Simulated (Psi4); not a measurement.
**LiBr (SMILES [Li][Br]): PBE/6-31G(d) (Cholesky decomposition, spherical functions, cholesky tolerance 0.001, sweep point 6)**

Aim: the vertical ionisation energy of LiBr at PBE/6-31G* (Cholesky decomposition, spherical functions, cholesky tolerance 0.001, sweep point 6), from 2 runs. 

The results are computed with Psi4 1.11.

**What is known from experiment.**

**Q: How long is the bond?**
A: The equilibrium Li–Br distance in the gas-phase molecule is $2.17$ Å, a compiled value [4]. The rotational constant of the $X\,^1\Sigma^+$ ground state, compiled from molecular spectroscopy, is $B_e = 0.5554\ \mathrm{cm^{-1}}$ [6]. The two agree if the lithium is $^7\mathrm{Li}$; with $^6\mathrm{Li}$ the constant would be about 15% larger at the same distance.

**Q: What is the vibrational frequency?**
A: The compiled harmonic constant of the ground state is $\omega_e = 563.2\ \mathrm{cm^{-1}}$ [6]. Another reference work gives $563\ \mathrm{cm^{-1}}$ as the fundamental [1]. That label is doubtful, because anharmonicity puts the fundamental several $\mathrm{cm^{-1}}$ below $\omega_e$. A calculated harmonic frequency is best set beside the first value.

**Q: How strong is the bond?**
A: Reference works give a dissociation energy $D_e$ of $423\ \mathrm{kJ/mol}$, to neutral atoms rather than ions [1], a diatomic bond strength of $418\ \mathrm{kJ/mol}$ [2], and an experimental bond energy of $101\ \mathrm{kcal/mol}$ [3]. In common units these span about $5\ \mathrm{kJ/mol}$, so they suit a general comparison better than a fine test.

**Q: How large is the dipole moment?**
A: Compiled gas-phase values are $7.23$ D [4], $7.27$ D [5] and $24.26 \times 10^{-30}\ \mathrm{C\,m}$ [1]. The last equals the second after conversion, and the whole spread is below 1%.

**Q: What is known of the field gradient at bromine?**
A: The $^{79}\mathrm{Br}$ quadrupole coupling has a magnitude of $37.2\ \mathrm{MHz}$ in a compilation from 1955 [7]. This is an old value, and it does not fix the sign of the gradient.

Sources

[1] a printed reference work, on ionic bonding in gas-phase alkali halide molecules
[2] a printed reference work, on melting points, boiling points and bond dissociation energies
[3] a printed reference work, on polar covalence and bond energies of gaseous halides
[4] a printed reference work, on thermodynamic properties and molecular dipole moments tables
[5] a printed reference work, on bond lengths and dipole moments of small molecules
[6] a printed reference work, on spectroscopic constants of diatomic molecules
[7] a printed reference work, on nuclear quadrupole coupling in diatomic halides

This is context; the session makes no direct comparison.

### 1 The system as given

The species is LiBr (2 atoms), meant as a singlet with charge 0. As SMILES, `[Li][Br]`. The shape is that of a PBE0-D4/def2-TZVP optimisation.

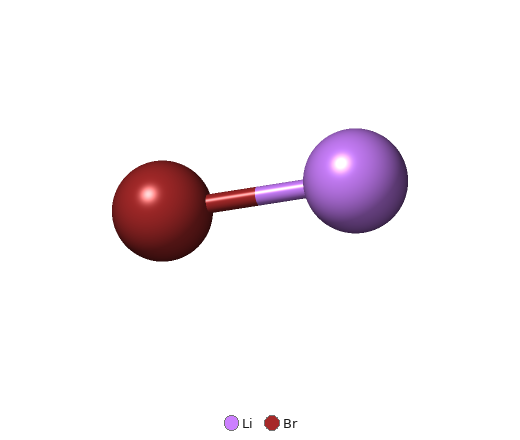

The structure, seen from a chosen angle (lithium purple, bromine red).

### 2 A single-point energy at PBE/6-31G(d) (Cholesky decomposition, spherical functions, cholesky tolerance 0.001, sweep point 6)

brli.in

```
memory 1600 mb

molecule molecule1 {
  0 1
  Li    -0.910300     0.277700    -0.476100
  Br     0.939700    -0.337900     0.480100
  units angstrom
  symmetry c1
}

set globals {
  puream true
  scf_type cd
  dft_radial_points 99
  dft_spherical_points 590
  cholesky_tolerance 0.001
}

energy('pbe/6-31G*')
print_variables()
```

Run with:

```
$ psi4 -n 1 brli.in brli.out
```

brli.out, shortened:

```text
[...]
  Running in c1 symmetry.
[...]
  Nuclear repulsion =   25.586658977601278
[...]
  Multiplicity = 1
[...]
  Nalpha       = 19
  Nbeta        = 19
[...]
    Number of basis functions: 46
[...]
   @RKS iter   1: -2580.59162220791450   -1.16308e+00   3.52420e-02 ADIIS/DIIS
[...]
   @RKS iter   8: -2581.04669553307713   -4.34170e-08   2.87116e-07 DIIS
[...]
    Orbital Energies [Eh]
    ---------------------
    Doubly Occupied:
       1A   -480.872986     2A    -61.725886     3A    -55.644130
       4A    -55.643763     5A    -55.643763     6A     -8.341290
       7A     -6.208494     8A     -6.208491     9A     -6.208239
      10A     -2.388466    11A     -2.388464    12A     -2.387370
      13A     -2.386887    14A     -2.386886    15A     -1.912004
      16A     -0.618858    17A     -0.228632    18A     -0.202815
      19A     -0.202813
[...]
  @RKS Final Energy: -2581.04669553307713
   => Energetics <=
    Nuclear Repulsion Energy =             25.5866589776012781
    One-Electron Energy =               -3645.2308556360394505
    Two-Electron Energy =                1131.4244736939808718
    DFT Exchange-Correlation Energy =     -92.8269725686200644
    Empirical Dispersion Energy =           0.0000000000000000
    VV10 Nonlocal Energy =                  0.0000000000000000
    Total Energy =                      -2581.0466955330771270
[...]
 Multipole Moments:
 ------------------------------------------------------------------------------------
     Multipole            Electronic (a.u.)      Nuclear  (a.u.)        Total (a.u.)
 ------------------------------------------------------------------------------------
 L = 1.  Multiply by 2.5417464519 to convert [e a0] to [Debye]
 Dipole X            :          0.0000000            0.0000000            0.0000000
 Dipole Y            :         -0.0000000           -0.0000000           -0.0000000
 Dipole Z            :         -3.1136029            0.4204783           -2.6931246
 Magnitude           :                                                    2.6931246
[...]
```

Run time: 3.3 s. Hardware: 1 thread of INTEL XEON PLATINUM 8581C at 2.10GHz (Emerald Rapids), shared host; peak memory 0.34 GiB.

### 3 The doublet cation, same level

input.dat

```
memory 1600 MB

molecule mol {
  1 2
  Li    -0.910300     0.277700    -0.476100
  Br     0.939700    -0.337900     0.480100
  symmetry c1
}

set reference uks
set puream true
set scf_type cd
set dft_radial_points 99
set dft_spherical_points 590
set cholesky_tolerance 0.001
set maxiter 150

energy_value, wavefunction = energy('pbe/6-31G*', return_wfn=True)
```

Run with:

```
$ psi4 input.dat output.dat -n 1
```

output.dat, shortened:

```text
[...]
  Running in c1 symmetry.
[...]
  Nuclear repulsion =   25.586658977601278
[...]
  Multiplicity = 2
[...]
  Nalpha       = 19
  Nbeta        = 18
[...]
    Number of basis functions: 46
[...]
   @UKS iter   1: -2580.41707677880640   -9.88532e-01   3.27421e-02 DIIS/ADIIS
[...]
   @UKS iter  10: -2580.69939449604908   -5.83382e-08   9.45111e-07 DIIS
[...]
   @S^2 Observed:                7.513454461E-01
[...]
    Orbital Energies [Eh]
    ---------------------
    Alpha Occupied:
       1A   -481.225518     2A    -62.077429     3A    -56.000990
       4A    -55.993700     5A    -55.993145     6A     -8.693626
       7A     -6.575890     8A     -6.553630     9A     -6.553143
      10A     -2.751158    11A     -2.747219    12A     -2.745112
      13A     -2.730193    14A     -2.728893    15A     -2.155660
      16A     -0.967078    17A     -0.561132    18A     -0.540107
      19A     -0.512527
    Alpha Virtual:
      20A     -0.233983    21A     -0.185873    22A     -0.179247
      23A     -0.140134    24A     -0.060759    25A     -0.055335
[...]
  @UKS Final Energy: -2580.69939449604908
   => Energetics <=
    Nuclear Repulsion Energy =             25.5866589776012781
    One-Electron Energy =               -3632.3722348298420002
    Two-Electron Energy =                1118.6531443363464859
    DFT Exchange-Correlation Energy =     -92.5669629801548552
    Empirical Dispersion Energy =           0.0000000000000000
    VV10 Nonlocal Energy =                  0.0000000000000000
    Total Energy =                      -2580.6993944960490808
[...]
 Multipole Moments:
 ------------------------------------------------------------------------------------
     Multipole            Electronic (a.u.)      Nuclear  (a.u.)        Total (a.u.)
 ------------------------------------------------------------------------------------
 L = 1.  Multiply by 2.5417464519 to convert [e a0] to [Debye]
 Dipole X            :         -0.0000000            0.0000000           -0.0000000
 Dipole Y            :          0.0000000           -0.0000000            0.0000000
 Dipole Z            :         -3.3643131            0.4204783           -2.9438347
 Magnitude           :                                                    2.9438347
[...]
```

Run time: 4.2 s. Hardware: 1 thread of INTEL XEON PLATINUM 8581C at 2.10GHz (Emerald Rapids), shared host; peak memory 0.34 GiB.

### 4 Results

At PBE/6-31G* (Cholesky decomposition, spherical functions, cholesky tolerance 0.001, sweep point 6):

| quantity | value |
| --- | --- |
| singlet LiBr: total energy | -2581.04670 Eh |
| singlet LiBr: dipole moment | 6.85 D |
| singlet LiBr: HOMO energy | -5.52 eV |
| singlet LiBr: LUMO energy | -1.95 eV |
| singlet LiBr: HOMO–LUMO gap | 3.57 eV |
| doublet cation: total energy | -2580.69939 Eh |
| doublet cation: HOMO energy (highest over α and β) | -13.55 eV |
| doublet cation: LUMO energy (lowest over α and β) | -13.46 eV |
| doublet cation: ⟨S²⟩ | 0.751 |
| vertical ionisation energy (to the doublet cation) | 9.451 eV |

What this shows: Removing an electron at fixed nuclei costs 9.45 eV (912 kJ/mol). −ε(HOMO) before ionisation, 5.52 eV, is 3.93 eV below this ionisation energy.
